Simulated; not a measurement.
# Zr: relaxing cell and atoms and elastic constants, part 2 of 2

The task, for Zr: 2 runs in a chain (relaxing cell and atoms and elastic constants).

DFT PBE, scalar-relativistic, plane waves, PAW. The steps go on from the part before.

### Step 3. Elastic constants

It takes the final geometry of step 2.

Input file input.yaml:

```yaml
crystal:
  lattice:
    - [3.2324998638, 0.0, 0.0]
    - [-1.6162499319, 2.7994269998, 0.0]
    - [0.0, 0.0, 5.1696625513]
  atoms:
    - { symbol: Zr, position: [0.3333333333, 0.6666666667, 0.25] }
    - { symbol: Zr, position: [0.6666666667, 0.3333333333, 0.75] }
scf:
  occupations: { method: gaussian, width: 0.1 }
output:
  eigenvalues: true
kpoints:
  mp_grid: { grid: [33, 33, 18] }
hamiltonian:
  xc: pbe
elastic:
  mode: relaxed_ion
  amplitude: 0.005
  stencil: two_point
```

Started as:

```sh
$ dft run input.yaml --threads 8 --pin off --max-ram 24576MiB --backend cpu --events-out ev --progress --plain --runs-dir out
```

What it wrote:

```text
Warning: RAYON_NUM_THREADS=8 ignored (pool sized by the plan → 8); use --threads N
Engine: dft, x86_64-unknown-linux-gnu
Pseudopotentials: kind: paw
Pseudopotential: Zr, paw, valence charge 12, recommended cutoff 420 eV (normal), Zr.paw
Functional definition: PBE
  parameter kappa = 0.804
  parameter beta = 0.06672455060314922
  exchange = pbe_x(kappa = kappa, mu = beta*pi^2/3)
  correlation = pbe_c(beta = beta)
Crystal: 2 atoms, lattice volume = 46.781 Å³
Basis set: ecut = 420 eV, 941 PW (Γ), exchange–correlation on 48×48×72 points (8 copies of the dense FFT grid, shifted against one another)
Bands: 16, of which v1, the nominal top of the filled ones, is band 12 counted from 1 (11 counted from 0)
Symmetry: 24 space group operations
Space group: P63/mmc (ITA 194), of the structure as read, at distance tolerance 3.6e-5 Å
k-points: 1080 of 19602
Non-local potential: Zr, projectors of the file, l = 0: 3, l = 1: 2, l = 2: 2, l = 3: 2
PAW form: soft (Blöchl's): semilocal exchange-correlation on the pseudo side does not see the compensation charge
PAW one-centre angular grid: Zr, 590 points (default); XC on 64 Gauss nodes
Initial density: superposition of atomic densities (neutral atoms: chi_scale 0, normalization atom), corrected by the library's trained network
Initial wavefunctions: pseudopotential atomic-orbital guess
Functional: x = pbe(κ = 0.804, μ = 0.2195149727645171), c = pbe(β = 0.06672455060314922)
SCF iter   1: F=—  HF=-8367.677218 eV  |F-HF|=—  |Δ(HF+E_count)|=         —  Δρ=3.13e-3  dr2=1.97e-3  ethr=1.77e-3  ⟨swp⟩=4.8  Hψ=73207  notcnv=0
preconditioner: auto → Kerker (q_TF=auto, 2.441 Å⁻¹)  [metal: Δε(μ)=0.005 eV  Ē_g=3.129 eV  σ=0.100 eV  W_gap=0.03  n_scr=10 (ndim 8)  ℏωp=15.4 eV  f_vac=0.000  D(μ)=1.94/eV (n_scr^D=22)]
SCF iter   2: F=—  HF=-8367.676363 eV  |F-HF|=—  |Δ(HF+E_count)|=   8.55e-4  Δρ=1.87e-3  dr2=7.64e-4  ethr=8.19e-6  ⟨swp⟩=2.9  Hψ=37890  notcnv=0
SCF iter   3: F=—  HF=-8367.676669 eV  |F-HF|=—  |Δ(HF+E_count)|=   3.06e-4  Δρ=2.92e-4  dr2=2.86e-5  ethr=3.18e-6  ⟨swp⟩=2.9  Hψ=29982  notcnv=0
SCF iter   4: F=—  HF=-8367.676661 eV  |F-HF|=—  |Δ(HF+E_count)|=   8.07e-6  Δρ=9.88e-5  dr2=3.84e-6  ethr=1.19e-7  ⟨swp⟩=2.8  Hψ=28626  notcnv=0
SCF iter   5: F=—  HF=-8367.676660 eV  |F-HF|=—  |Δ(HF+E_count)|=   4.67e-7  Δρ=1.42e-5  dr2=6.42e-8  ethr=1.60e-8  ⟨swp⟩=3.0  Hψ=30436  notcnv=0
SCF iter   6: F=—  HF=-8367.676660 eV  |F-HF|=—  |Δ(HF+E_count)|=   6.77e-8  Δρ=2.85e-6  dr2=2.94e-9  ethr=2.67e-10  ⟨swp⟩=2.4  Hψ=30502  notcnv=0
SCF iter   7: F=—  HF=-8367.676660 eV  |F-HF|=—  |Δ(HF+E_count)|=  3.37e-10  Δρ=2.46e-7  dr2=1.93e-11  ethr=1.23e-11  ⟨swp⟩=2.1  Hψ=27344  notcnv=0
SCF iter   8: F=—  HF=-8367.676660 eV  |F-HF|=—  |Δ(HF+E_count)|=    0.00e0  Δρ=4.89e-8  dr2=7.35e-13  ethr=8.05e-14 (applied; sched 1.00e-12)  ⟨swp⟩=2.6  Hψ=29266  notcnv=0  defer=23
SCF iter   9: F=-8367.676660 eV  HF=-8367.676660 eV  |F-HF|=1.82e-12  |Δ(HF+E_count)|=  1.82e-12  Δρ=4.33e-9  dr2=7.80e-15  ethr=1.00e-12  ⟨swp⟩=4.1  Hψ=61322  notcnv=0
the search or the solves at the SCF's close seem to have found levels that the self-consistency loop had missed (the run counts 1). By its estimate they hold under 1e-12 electrons; where the run keeps them, the occupations were computed again with them
SCF 1 converged in 9 iterations: F = -8367.676660 eV  dr2 = 7.80e-15
Crystal: 2 atoms, lattice volume = 46.547 Å³
Symmetry: 8 space group operations
k-points: 2890 of 19602
Initial density: handed on by an earlier stage of this run
Initial wavefunctions: pseudopotential atomic-orbital guess (no wavefunctions were taken with the density)
iter 1 solved again at ethr=7.95e-5 eV; its pass at ethr=3.10e-3 eV (dr2=1.91e-2 eV) is discarded
SCF iter   1: F=—  HF=-8367.684184 eV  |F-HF|=—  |Δ(HF+E_count)|=         —  Δρ=6.96e-3  dr2=1.84e-2  ethr=7.95e-5  ⟨swp⟩=1.0  Hψ=265380  notcnv=0
preconditioner: auto → Kerker (q_TF=auto, 2.443 Å⁻¹)  [metal: Δε(μ)=0.000 eV  Ē_g=3.161 eV  σ=0.100 eV  W_gap=0.00  n_scr=10 (ndim 8)  ℏωp=15.4 eV  f_vac=0.000  D(μ)=1.92/eV (n_scr^D=22)]
SCF iter   2: F=—  HF=-8367.678102 eV  |F-HF|=—  |Δ(HF+E_count)|=   6.08e-3  Δρ=3.40e-3  dr2=4.75e-3  ethr=7.68e-5  ⟨swp⟩=2.0  Hψ=72997  notcnv=0
SCF iter   3: F=—  HF=-8367.676125 eV  |F-HF|=—  |Δ(HF+E_count)|=   1.98e-3  Δρ=2.86e-4  dr2=3.60e-5  ethr=1.98e-5  ⟨swp⟩=2.1  Hψ=79225  notcnv=0
SCF iter   4: F=—  HF=-8367.676121 eV  |F-HF|=—  |Δ(HF+E_count)|=   4.06e-6  Δρ=4.88e-5  dr2=1.31e-6  ethr=1.50e-7  ⟨swp⟩=2.3  Hψ=77583  notcnv=0
SCF iter   5: F=—  HF=-8367.676121 eV  |F-HF|=—  |Δ(HF+E_count)|=   1.23e-7  Δρ=9.40e-6  dr2=3.33e-8  ethr=5.45e-9  ⟨swp⟩=2.1  Hψ=63782  notcnv=0
SCF iter   6: F=—  HF=-8367.676121 eV  |F-HF|=—  |Δ(HF+E_count)|=   3.29e-9  Δρ=1.57e-6  dr2=7.03e-10  ethr=1.39e-10  ⟨swp⟩=2.0  Hψ=73532  notcnv=0
SCF iter   7: F=—  HF=-8367.676121 eV  |F-HF|=—  |Δ(HF+E_count)|=  2.78e-10  Δρ=2.16e-7  dr2=1.63e-11  ethr=2.93e-12  ⟨swp⟩=2.7  Hψ=77051  notcnv=0
SCF iter   8: F=—  HF=-8367.676121 eV  |F-HF|=—  |Δ(HF+E_count)|=  1.82e-12  Δρ=3.84e-8  dr2=5.46e-13  ethr=6.80e-14 (applied; sched 1.00e-12)  ⟨swp⟩=2.5  Hψ=78990  notcnv=0
SCF iter   9: F=-8367.676121 eV  HF=-8367.676121 eV  |F-HF|=1.82e-12  |Δ(HF+E_count)|=    0.00e0  Δρ=5.55e-9  dr2=1.01e-14  ethr=1.00e-12  ⟨swp⟩=4.0  Hψ=157394  notcnv=0
SCF 2 converged in 9 iterations: F = -8367.676121 eV  dr2 = 1.01e-14
relax step   1: F+E_penalty+E_count = -8367.67612132 eV  Δ(F+E_penalty+E_count) = +0.000e0 eV  max|allowed force component| = 8.594e-3 eV/Å  Δτ_max = 0.0000 Å  (9 SCF iters, accepted)
Initial wavefunctions: those handed on with the density
iter 1 solved again at ethr=5.40e-8 eV; its pass at ethr=3.10e-3 eV (dr2=1.30e-5 eV) is discarded
SCF iter   1: F=—  HF=-8367.676165 eV  |F-HF|=—  |Δ(HF+E_count)|=         —  Δρ=2.17e-4  dr2=1.37e-5  ethr=5.40e-8  ⟨swp⟩=2.0  Hψ=268008  notcnv=0
preconditioner: auto → Kerker (q_TF=auto, 2.443 Å⁻¹)  [metal: Δε(μ)=0.000 eV  Ē_g=3.143 eV  σ=0.100 eV  W_gap=0.00  n_scr=10 (ndim 8)  ℏωp=15.4 eV  f_vac=0.000  D(μ)=1.97/eV (n_scr^D=22)]
SCF iter   2: F=—  HF=-8367.676160 eV  |F-HF|=—  |Δ(HF+E_count)|=   4.29e-6  Δρ=1.27e-4  dr2=5.16e-6  ethr=5.40e-8  ⟨swp⟩=1.0  Hψ=46161  notcnv=0
SCF iter   3: F=—  HF=-8367.676160 eV  |F-HF|=—  |Δ(HF+E_count)|=   3.23e-7  Δρ=1.63e-5  dr2=9.92e-8  ethr=2.15e-8  ⟨swp⟩=2.6  Hψ=74926  notcnv=0
SCF iter   4: F=—  HF=-8367.676160 eV  |F-HF|=—  |Δ(HF+E_count)|=   1.80e-8  Δρ=2.39e-6  dr2=1.09e-9  ethr=4.13e-10  ⟨swp⟩=2.1  Hψ=71809  notcnv=0
SCF iter   5: F=—  HF=-8367.676160 eV  |F-HF|=—  |Δ(HF+E_count)|=  1.56e-10  Δρ=2.74e-7  dr2=2.16e-11  ethr=4.53e-12  ⟨swp⟩=2.1  Hψ=79506  notcnv=0
SCF iter   6: F=—  HF=-8367.676160 eV  |F-HF|=—  |Δ(HF+E_count)|=  1.09e-11  Δρ=5.35e-8  dr2=8.56e-13  ethr=9.02e-14 (applied; sched 1.00e-12)  ⟨swp⟩=1.0  Hψ=46378  notcnv=0  defer=50
SCF iter   7: F=-8367.676160 eV  HF=-8367.676160 eV  |F-HF|=3.64e-12  |Δ(HF+E_count)|=  3.64e-12  Δρ=7.01e-9  dr2=9.59e-15  ethr=1.00e-12  ⟨swp⟩=4.0  Hψ=162830  notcnv=0
SCF 3 converged in 7 iterations: F = -8367.676160 eV  dr2 = 9.59e-15
relax step   2: F+E_penalty+E_count = -8367.67616005 eV  Δ(F+E_penalty+E_count) = -3.873e-5 eV  max|allowed force component| = 7.002e-4 eV/Å  Δτ_max = 0.0042 Å  (7 SCF iters, accepted)
SCF iter   1: F=—  HF=-8367.676163 eV  |F-HF|=—  |Δ(HF+E_count)|=         —  Δρ=1.93e-5  dr2=1.08e-7  ethr=4.49e-9  ⟨swp⟩=8.0  Hψ=270285  notcnv=0
SCF iter   2: F=—  HF=-8367.676160 eV  |F-HF|=—  |Δ(HF+E_count)|=   2.30e-6  Δρ=1.12e-5  dr2=4.07e-8  ethr=4.49e-10  ⟨swp⟩=1.0  Hψ=69360  notcnv=0
SCF iter   3: F=—  HF=-8367.676160 eV  |F-HF|=—  |Δ(HF+E_count)|=   5.30e-9  Δρ=1.44e-6  dr2=7.97e-10  ethr=1.69e-10  ⟨swp⟩=2.6  Hψ=75020  notcnv=0
SCF iter   4: F=—  HF=-8367.676160 eV  |F-HF|=—  |Δ(HF+E_count)|=  3.64e-11  Δρ=2.29e-7  dr2=9.96e-12  ethr=3.32e-12  ⟨swp⟩=2.2  Hψ=72520  notcnv=0
SCF iter   5: F=—  HF=-8367.676160 eV  |F-HF|=—  |Δ(HF+E_count)|=  1.82e-12  Δρ=2.73e-8  dr2=2.13e-13  ethr=4.15e-14 (applied; sched 1.00e-12)  ⟨swp⟩=2.1  Hψ=81406  notcnv=0  defer=78
SCF iter   6: F=-8367.676160 eV  HF=-8367.676160 eV  |F-HF|=1.82e-12  |Δ(HF+E_count)|=    0.00e0  Δρ=5.11e-9  dr2=8.03e-15  ethr=1.00e-12  ⟨swp⟩=3.1  Hψ=128707  notcnv=0
SCF 4 converged in 6 iterations: F = -8367.676160 eV  dr2 = 8.03e-15
relax step   3: F+E_penalty+E_count = -8367.67616031 eV  Δ(F+E_penalty+E_count) = -2.586e-7 eV  max|allowed force component| = 6.182e-7 eV/Å  Δτ_max = 0.0004 Å  (6 SCF iters, accepted)
[... 20 lines left out ...]
relax step   1: F+E_penalty+E_count = -8367.67607407 eV  Δ(F+E_penalty+E_count) = +0.000e0 eV  max|allowed force component| = 8.855e-3 eV/Å  Δτ_max = 0.0000 Å  (9 SCF iters, accepted)
[... 10 lines left out ...]
relax step   2: F+E_penalty+E_count = -8367.67611210 eV  Δ(F+E_penalty+E_count) = -3.803e-5 eV  max|allowed force component| = 7.062e-4 eV/Å  Δτ_max = 0.0047 Å  (7 SCF iters, accepted)
[... 8 lines left out ...]
relax step   3: F+E_penalty+E_count = -8367.67611234 eV  Δ(F+E_penalty+E_count) = -2.440e-7 eV  max|allowed force component| = 1.166e-6 eV/Å  Δτ_max = 0.0003 Å  (6 SCF iters, accepted)
[... 41 lines left out ...]
relax step   1: F+E_penalty+E_count = -8367.67656414 eV  Δ(F+E_penalty+E_count) = +0.000e0 eV  max|allowed force component| = 7.093e-5 eV/Å  Δτ_max = 0.0000 Å  (9 SCF iters, accepted)
[... 7 lines left out ...]
relax step   2: F+E_penalty+E_count = -8367.67656415 eV  Δ(F+E_penalty+E_count) = -2.547e-9 eV  max|allowed force component| = 3.487e-6 eV/Å  Δτ_max = 0.0000 Å  (5 SCF iters, accepted)
[... 18 lines left out ...]
relax step   1: F+E_penalty+E_count = -8367.67656414 eV  Δ(F+E_penalty+E_count) = +0.000e0 eV  max|allowed force component| = 7.093e-5 eV/Å  Δτ_max = 0.0000 Å  (9 SCF iters, accepted)
iter 1 solved again at ethr=6.38e-12 eV; its pass at ethr=3.10e-3 eV (dr2=1.53e-9 eV) is discarded
SCF iter   1: F=—  HF=-8367.676567 eV  |F-HF|=—  |Δ(HF+E_count)|=         —  Δρ=1.80e-6  dr2=9.35e-10  ethr=6.38e-12  ⟨swp⟩=3.2  Hψ=550255  notcnv=0
SCF iter   2: F=—  HF=-8367.676564 eV  |F-HF|=—  |Δ(HF+E_count)|=   2.45e-6  Δρ=1.04e-6  dr2=3.54e-10  ethr=3.90e-12  ⟨swp⟩=2.0  Hψ=142372  notcnv=0
SCF iter   3: F=—  HF=-8367.676564 eV  |F-HF|=—  |Δ(HF+E_count)|=  4.55e-11  Δρ=2.12e-7  dr2=1.07e-11  ethr=1.47e-12  ⟨swp⟩=2.7  Hψ=132064  notcnv=0
SCF iter   4: F=—  HF=-8367.676564 eV  |F-HF|=—  |Δ(HF+E_count)|=  1.82e-12  Δρ=7.83e-8  dr2=1.00e-12  ethr=4.44e-14 (applied; sched 1.00e-12)  ⟨swp⟩=1.9  Hψ=112790  notcnv=0
SCF iter   5: F=-8367.676564 eV  HF=-8367.676564 eV  |F-HF|=1.82e-12  |Δ(HF+E_count)|=  1.82e-12  Δρ=1.07e-8  dr2=2.43e-14  ethr=1.00e-12  ⟨swp⟩=2.4  Hψ=306615  notcnv=0
SCF 16 converged in 5 iterations: F = -8367.676564 eV  dr2 = 2.43e-14
relax step   2: F+E_penalty+E_count = -8367.67656415 eV  Δ(F+E_penalty+E_count) = -2.547e-9 eV  max|allowed force component| = 3.487e-6 eV/Å  Δτ_max = 0.0000 Å  (5 SCF iters, accepted)
iter 1 solved again at ethr=1.00e-12 eV; its pass at ethr=3.10e-3 eV (dr2=7.45e-12 eV) is discarded
SCF iter   1: F=—  HF=-8367.676567 eV  |F-HF|=—  |Δ(HF+E_count)|=         —  Δρ=2.89e-7  dr2=8.08e-12  ethr=1.00e-12  ⟨swp⟩=1.8  Hψ=500071  notcnv=0
SCF iter   2: F=—  HF=-8367.676564 eV  |F-HF|=—  |Δ(HF+E_count)|=   2.45e-6  Δρ=1.20e-7  dr2=1.15e-12  ethr=3.37e-14 (applied; sched 1.00e-12)  ⟨swp⟩=3.0  Hψ=205034  notcnv=0
SCF iter   3: F=—  HF=-8367.676564 eV  |F-HF|=—  |Δ(HF+E_count)|=  1.82e-12  Δρ=8.15e-8  dr2=5.40e-13  ethr=4.79e-15 (applied; sched 1.00e-12)  ⟨swp⟩=1.0  Hψ=81056  notcnv=0
SCF iter   4: F=—  HF=-8367.676564 eV  |F-HF|=—  |Δ(HF+E_count)|=  3.64e-12  Δρ=3.29e-8  dr2=1.01e-13  ethr=2.25e-15 (applied; sched 1.00e-12)  ⟨swp⟩=2.0  Hψ=107072  notcnv=0
SCF iter   5: F=-8367.676564 eV  HF=-8367.676564 eV  |F-HF|=0.00e0  |Δ(HF+E_count)|=  3.64e-12  Δρ=2.30e-8  dr2=5.04e-14  ethr=1.00e-12  ⟨swp⟩=3.0  Hψ=223449  notcnv=0
SCF 17 converged in 5 iterations: F = -8367.676564 eV  dr2 = 5.04e-14
SCF converged after 9 iterations
Free energy (F): -8367.676660 eV
Harris-Foulkes:  -8367.676660 eV  (|F-HF|=1.82e-12)
Internal energy: -8367.666883 eV  (E = F + TS)
E sigma→0 (E₀):  -8367.671772 eV
Entropy (-TS):   -0.009777 eV (-4.888 meV/atom)
Fermi energy:    13.939473 eV
--- Per-component energies (eV) ---
  E_band       = -195.609085
  E_kinetic    = 664.971257
  E_local      = -1258.057910  (includes V_loc(G=0)·N_el)
  E_nonlocal   = 161.010922
  E_hartree    = 389.378812
  E_xc         = -322.825364
  E_vxc        = -381.192514  (∫ρ·V_xc dr)
  E_paw        = -5908.224649  (= ΣΔE_a)
  E_vpaw       = -161.098512  (= ΣTr[D̂ρ^β])
  E_aug_tail   = 0.000049  (compensation charges beyond the density's cutoff)
  E_ewald      = -2093.920000
  E_smearing   = -0.009777  (= −TS)
  E_closure    = -0.000000  (closes the sum)
  Σ components = -8367.676660   (vs F -8367.676660, Δ=0.00e0)
--- Forces (eV/Å), atoms counted from 1 ---
  atom   1  Zr    -0.00000000    -0.00000000     0.00000000
  atom   2  Zr    -0.00000000     0.00000000     0.00000000
  max |Σ_I F_I| component: 2.78e-17 eV/Å
--- Stress (GPa, compression-positive) ---
       -0.019725      -0.000000       0.000000
       -0.000000      -0.019725       0.000000
        0.000000       0.000000       0.013448
  P = ⅓ Tr σ = -0.0087 GPa (-0.087 kbar)
--- Band table (eV; the first three rows and the last of 1080) ---
  k-point 0: bands = ["-34.9015", "-34.7520", "-13.4199", "-12.5616", "-12.5616", "-12.4356", "-12.4250", "-12.4250", "8.2899", "10.9117", "14.7984", "14.7984", "14.9046", "15.0517", "15.4773", "15.4773"]
  k-point 1: bands = ["-34.9003", "-34.7531", "-13.4129", "-12.5606", "-12.5606", "-12.4436", "-12.4260", "-12.4260", "8.3157", "10.9102", "14.7829", "14.7829", "14.8844", "15.0010", "15.4573", "15.4573"]
  k-point 2: bands = ["-34.8970", "-34.7565", "-13.3921", "-12.5575", "-12.5575", "-12.4674", "-12.4291", "-12.4291", "8.3924", "10.9037", "14.7436", "14.7436", "14.8250", "14.8597", "15.4003", "15.4003"]
  k-point 1079: bands = ["-34.7323", "-34.7323", "-13.1918", "-13.1918", "-12.9663", "-12.9663", "-12.5912", "-12.5912", "12.5016", "12.5016", "12.6657", "12.6657", "13.8946", "13.8946", "15.9517", "15.9517"]
--- Elastic constants: 3 strain directions × 2 members + reference (group order 24) ---
  dense FFT box of the reference and of every strained cell: 24×24×36
  strains applied: 11, 33, 23; error gains: componentwise 1.00 (the most a stress slope's error grows in a printed constant), spectral 1.41 (1 for all six strains in a standard setting)
  C = ∂σ_k/∂η_j (tension-positive GPa; Voigt order 11 22 33 23 13 12):
       143.483     65.231     65.828      0.000      0.000      0.000
        65.231    143.483     65.828      0.000      0.000      0.000
        65.868     65.868    164.238      0.000      0.000      0.000
         0.000      0.000      0.000     26.244     -0.000      0.000
         0.000      0.000      0.000     -0.000     26.244      0.000
        -0.000      0.000      0.000      0.000      0.000     39.126
  reference stress σ⁰ (GPa):      0.020      0.020     -0.013     -0.000     -0.000      0.000
  C* (energy form; C + prestress term) asymmetry max|C*_kj − C*_jk| = 6.805e-3 GPa — a small one proves nothing (zero by symmetry where the batch's group is 432, −43m or m−3m); a large one is finite-difference/SCF noise where every solve meets its electron count
  moduli (Voigt/Reuss/Hill, GPa): K = 93.90/93.52/93.71   G = 35.27/33.48/34.38   E = 91.90   ν = 0.337
  mechanically stable: yes (min eigenvalue of sym C = 26.24 GPa)
  the stresses are not corrected for the forces that the relaxations left standing (`elastic.f_tol`)
  strain η (Voigt 11):  stress-route row diagonal C_11 = 143.48 GPa, energy-path curvature d²(F+E_count+ΔE)/dδ²/Ω₀ = 143.52 GPa
         δ    σ_11 (GPa)             F (eV)   n_scf  n_hpsi   n_pw
    -5.000e-3      -0.7074       -8367.6761603       5  662125    941   relax 3 steps, max|allowed force component| 6.18e-7 eV/Å
     5.000e-3       0.7274       -8367.6761123       5  663814    950   relax 3 steps, max|allowed force component| 1.17e-6 eV/Å
  strain η (Voigt 33):  stress-route row diagonal C_33 = 164.24 GPa, energy-path curvature d²(F+E_count+ΔE)/dδ²/Ω₀ = 164.23 GPa
         δ    σ_33 (GPa)             F (eV)   n_scf  n_hpsi   n_pw
    -5.000e-3      -0.8472       -8367.6760347       7  323382    936   relax 0 steps, max|allowed force component| 1.09e-16 eV/Å
     5.000e-3       0.7952       -8367.6760864       6  319381    954   relax 0 steps, max|allowed force component| 7.40e-17 eV/Å
  strain η (Voigt 23):  stress-route row diagonal C_44 = 26.24 GPa, energy-path curvature d²(F+E_count+ΔE)/dδ²/Ω₀ = 26.25 GPa
         δ    σ_23 (GPa)             F (eV)   n_scf  n_hpsi   n_pw
    -5.000e-3      -0.1312       -8367.6765641       5  1187962    941   relax 2 steps, max|allowed force component| 3.49e-6 eV/Å
     5.000e-3       0.1312       -8367.6765641       5  1187962    941   relax 2 steps, max|allowed force component| 3.49e-6 eV/Å
```

It took 25 min on 8 threads of Intel Xeon at 2.50GHz (Skylake/Cascade Lake), shared host; peak memory 3.6 GiB.

Derived from the tensor and the density, 6.476 g/cm³, with v_l = √((B+4G/3)/ρ), v_t = √(G/ρ), v_m = [(2/v_t³+1/v_l³)/3]^(−1/3) and Θ = (ħ/k_B)·v_m·(6π²n/V)^(1/3):

| quantity | value |
| --- | --- |
| bulk modulus B | 93.7 GPa |
| shear modulus G | 34.4 GPa |
| B/G | 2.73 |
| universal anisotropy index | 0.27 |
| sound speeds v_l, v_t | 4642, 2304 m/s |
| Debye temperature Θ | 269 K |

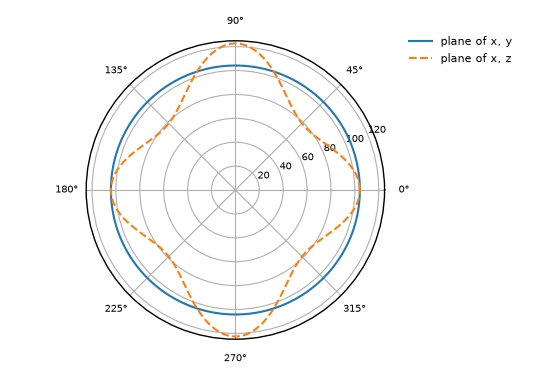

Young's modulus (GPa, as the radius) by direction in planes through the Cartesian axes; the angle runs from the first direction named to the second, and planes that repeat another are left out.

### Step 4. Results

This closing draws on all 2 parts.

| step | volume (Å³/atom) | pressure (GPa) | energy (eV) | gap on the mesh (eV) | time |
| --- | --- | --- | --- | --- | --- |
| 2 | 23.39 | 0.0 | -8367.672 | 0.00 | 3.5 min |

| quantity | value |
| --- | --- |
| relaxed cell, step 2 | a = 3.232 Å, b = 3.232 Å, c = 5.170 Å, α = 90.00°, β = 90.00°, γ = 120.00° |
| C11, C12, C44 (relaxed-ion) | 143, 65, 26 GPa |
| C33, C13, C66 (relaxed-ion) | 164, 66, 39 GPa |
| B, G, E (Hill) (relaxed-ion) | 94, 34, 92 GPa |
| Poisson ratio (relaxed-ion) | 0.34 |
| Debye temperature | 269 K |

In words: It is stable against strain: the least eigenvalue of C is 26 GPa. B/G = 2.73 lies over 1.75, which by Pugh's rule of thumb suggests ductile behaviour; Young's modulus ranges from about 79 to 123 GPa with direction. Measured lattice constant a of Zr: 3.232 Å (298.15 K; a printed reference work, data compilation). This calculation gives 3.232 Å (0.0 %). That is within the rounding of the quoted value. A measured lattice constant c of Zr is 5.147 Å (298.15 K; a printed reference work, data compilation); the calculated 5.170 Å misses it by +0.4 %. That is the cell relaxed with PBE, without thermal expansion or zero-point motion.
